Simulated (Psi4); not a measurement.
**GaCl (SMILES [Cl][Ga]) at CCSD(T)/6-31G(d) (spherical functions, sweep point 7)**

Aim: the energy change on altering one bond length of GaCl at CCSD(T)/6-31G* (spherical functions, sweep point 7), from 2 runs. 

The results are computed with Psi4 1.11.

6 further runs of the same task are left out: 4 that didn't finish, 2 set aside as unsound or not needed.

**What is known from experiment.**

Q: How long is the bond?
A: Electronic spectroscopy of the gaseous diatomic gives an equilibrium length r_e of 2.2017 Å for ⁶⁹Ga³⁵Cl in its ¹Σ ground state, as compiled in a reference work [1].

Q: What is the vibrational frequency?
A: The compiled harmonic wavenumber ω_e is 365.3 cm⁻¹ for the same isotopologue and state, also from electronic spectroscopy [1]. It is the harmonic constant, not the observed fundamental.

Q: How strong is the bond?
A: The compiled dissociation energy D₀ of ⁶⁹Ga³⁵Cl is 475 kJ/mol [1]. An older compilation gives 4.9 eV [2], which is the same within rounding. A well depth calculated without spin-orbit coupling should lie above D₀ by roughly 12 kJ/mol, about 2 from zero-point energy and 10 from the spin-orbit lowering of the separated atoms.

Q: Where does the molecule absorb in the ultraviolet?
A: Molecular absorption spectrometry of the gas uses a band at 248.2 nm [2].

Q: What are the nuclear quadrupole couplings?
A: For gallium, a compiled microwave value of e²Qq is −84.7 MHz [3]; a second compilation lists the same magnitude, without the sign, for ⁶⁹Ga [4]. It is an old value and outdated: later work gives a larger magnitude, roughly 92 MHz. For chlorine, the compiled microwave value is −20 MHz [3], also old and doubtful, since later work gives a smaller magnitude.

Sources

[1] a printed reference work, on Group 13 diatomic hydrides and halides
[2] a printed reference work, on molecular absorption spectrometry of diatomic metal halides
[3] a printed reference work, on nuclear quadrupole coupling in group III compounds
[4] a printed reference work, on nuclear quadrupole resonance data for metal compounds

The runs below aren't set against these values.

## 1. The structure to begin with

GaCl: 2 atoms, total charge 0, spin state singlet. As SMILES, `[Cl][Ga]`. The shape comes from GFN2-xTB, which is rough for such elements, and wasn't checked as a minimum.

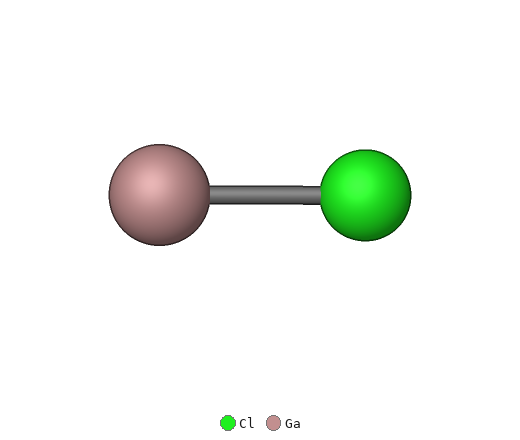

Viewed from a chosen angle; chlorine green, gallium pink.

## 2. A single-point energy at CCSD(T)/6-31G(d) (spherical functions, sweep point 7)

calc.in reads:

```
memory 1.6 GB

molecule {
  0 1
  Cl     0.00000000     0.00000000     0.00000000
  Ga     0.00000000     0.00000000     4.09806007
  units bohr
  symmetry c1
}

set {
  basis 6-31G*
  puream true
  scf_type pk
  dft_radial_points 99
  dft_spherical_points 590
  num_frozen_docc 14
}

energy_value, wavefunction = energy("ccsd(t)", return_wfn=True)
print_variables()
```

Run with:

```console
$ psi4 -i calc.in -o calc.out -n 1
```

calc.out:

```text
[...]
  Running in c1 symmetry.
[...]
  Nuclear repulsion =  128.597431711146214
[...]
  Multiplicity = 1
[...]
  Nalpha       = 24
  Nbeta        = 24
[...]
    Number of basis functions: 50
[...]
   @RHF iter   1: -2381.14850239031784   -3.34159e+00   5.04228e-02 ADIIS/DIIS
[...]
   @RHF iter  11: -2382.51844250983504   -5.00222e-12   3.41800e-09 DIIS
[...]
    Orbital Energies [Eh]
    ---------------------
    Doubly Occupied:
       1A   -378.862163     2A   -104.784819     3A    -48.238421
       4A    -42.567250     5A    -42.567250     6A    -42.566161
       7A    -10.526083     8A     -7.993501     9A     -7.991826
      10A     -7.991826    11A     -6.446604    12A     -4.534855
      13A     -4.534855    14A     -4.531866    15A     -1.226908
      16A     -1.223592    17A     -1.223592    18A     -1.220161
      19A     -1.220161    20A     -1.054542    21A     -0.551180
      22A     -0.450536    23A     -0.450536    24A     -0.349455
[...]
  @RHF Final Energy: -2382.51844250983504
   => Energetics <=
    Nuclear Repulsion Energy =            128.5974317111462142
    One-Electron Energy =               -3576.0154634865939443
    Two-Electron Energy =                1064.8995892656128035
    Total Energy =                      -2382.5184425098350403
[...]
 Multipole Moments:
 ------------------------------------------------------------------------------------
     Multipole            Electronic (a.u.)      Nuclear  (a.u.)        Total (a.u.)
 ------------------------------------------------------------------------------------
 L = 1.  Multiply by 2.5417464519 to convert [e a0] to [Debye]
 Dipole X            :         -0.0000000            0.0000000           -0.0000000
 Dipole Y            :         -0.0000000            0.0000000           -0.0000000
 Dipole Z            :          4.3142575           -3.4592921            0.8549654
 Magnitude           :                                                    0.8549654
[...]
      * MP2 total energy                      = -2382.868416882932252
[...]
      * CCSD total energy                     = -2382.872486685679633
[...]
      * CCSD(T) total energy                  = -2382.881177515294894
[...]
```

Wall time 7.8 s (1 thread of AMD EPYC 7R43 (Zen 3), shared host); peak memory 0.21 GiB.

## 3. The distorted shape

clga.in reads:

```
memory 1600 MB

molecule mol {
  0 1
  Cl     0.00000000     0.00000000    -2.04903004
  Ga     0.00000000     0.00000000     4.09806007
  units au
  symmetry c1
}

set globals {
  puream               true
  scf_type             pk
  dft_radial_points    99
  dft_spherical_points 590
  num_frozen_docc      14
}

energy_value, wavefunction = energy("ccsd(t)/6-31G*", return_wfn=True)
print_variables()
```

Run with:

```console
$ psi4 -n 1 clga.in clga.out
```

clga.out:

```text
[...]
  Running in c1 symmetry.
[...]
  Nuclear repulsion =   85.731621071030631
[...]
  Multiplicity = 1
[...]
  Nalpha       = 24
  Nbeta        = 24
[...]
    Number of basis functions: 50
[...]
   @RHF iter   1: -2381.30702356644360   -4.13248e+00   4.88219e-02 ADIIS/DIIS
[...]
   @RHF iter  11: -2382.45541193899771    0.00000e+00   3.31565e-09 DIIS
[...]
    Orbital Energies [Eh]
    ---------------------
    Doubly Occupied:
       1A   -378.951210     2A   -104.690606     3A    -48.325680
       4A    -42.654065     5A    -42.654065     6A    -42.653762
       7A    -10.423478     8A     -7.891062     9A     -7.890082
      10A     -7.890082    11A     -6.531812    12A     -4.618655
      13A     -4.618655    14A     -4.616622    15A     -1.306735
      16A     -1.306735    17A     -1.304744    18A     -1.304744
      19A     -1.304228    20A     -0.923228    21A     -0.508384
      22A     -0.337134    23A     -0.337134    24A     -0.334357
[...]
  @RHF Final Energy: -2382.45541193899771
   => Energetics <=
    Nuclear Repulsion Energy =             85.7316210710306308
    One-Electron Energy =               -3489.6195508254413653
    Two-Electron Energy =                1021.4325178154132345
    Total Energy =                      -2382.4554119389977132
[...]
 Multipole Moments:
 ------------------------------------------------------------------------------------
     Multipole            Electronic (a.u.)      Nuclear  (a.u.)        Total (a.u.)
 ------------------------------------------------------------------------------------
 L = 1.  Multiply by 2.5417464519 to convert [e a0] to [Debye]
 Dipole X            :          0.0000000            0.0000000            0.0000000
 Dipole Y            :          0.0000000            0.0000000            0.0000000
 Dipole Z            :          9.3592517           -5.1889381            4.1703135
 Magnitude           :                                                    4.1703135
[...]
      * MP2 total energy                      = -2382.792381098820897
[...]
      * CCSD total energy                     = -2382.799194226753116
[...]
      * CCSD(T) total energy                  = -2382.807732358922294
[...]
```

It took 8.1 s on 1 thread of AMD EPYC 7R43 (Zen 3), shared host; peak memory 0.21 GiB.

## 4. Results

Level: CCSD(T)/6-31G* (spherical functions, sweep point 7), 14 core orbitals frozen.

```
                                                           quantity           value
                                          first shape: total energy  -2382.88118 Eh
                   first shape: HOMO energy (Hartree–Fock orbitals)        -9.51 eV
                   first shape: LUMO energy (Hartree–Fock orbitals)         0.86 eV
                 first shape: HOMO–LUMO gap (Hartree–Fock orbitals)        10.37 eV
          first shape: correlation energy (14 core orbitals frozen)      -362.7 mEh
                                        first shape: (T) correction       -8.69 mEh
                                         first shape: T1 diagnostic           0.013
                                      distorted shape: total energy  -2382.80773 Eh
               distorted shape: HOMO energy (Hartree–Fock orbitals)        -9.10 eV
               distorted shape: LUMO energy (Hartree–Fock orbitals)        -0.70 eV
             distorted shape: HOMO–LUMO gap (Hartree–Fock orbitals)         8.40 eV
      distorted shape: correlation energy (14 core orbitals frozen)      -352.3 mEh
                                    distorted shape: (T) correction       -8.54 mEh
                                     distorted shape: T1 diagnostic           0.021
energy change with the Cl1–Ga2 bond stretched from 2.169 to 3.253 Å        1.999 eV
```

**Reading.** With the Cl1–Ga2 bond stretched from 2.169 to 3.253 Å the energy rises by 2.00 eV (46 kcal/mol). The first shape isn't relaxed at this level, so the change isn't measured from a minimum. The triples (first shape) make up 2.4 % of the correlation energy. The T1 diagnostic (distorted shape) of 0.021 is above the customary mark for such species, so a single reference may not serve. The triples (distorted shape) make up 2.4 % of the correlation energy.
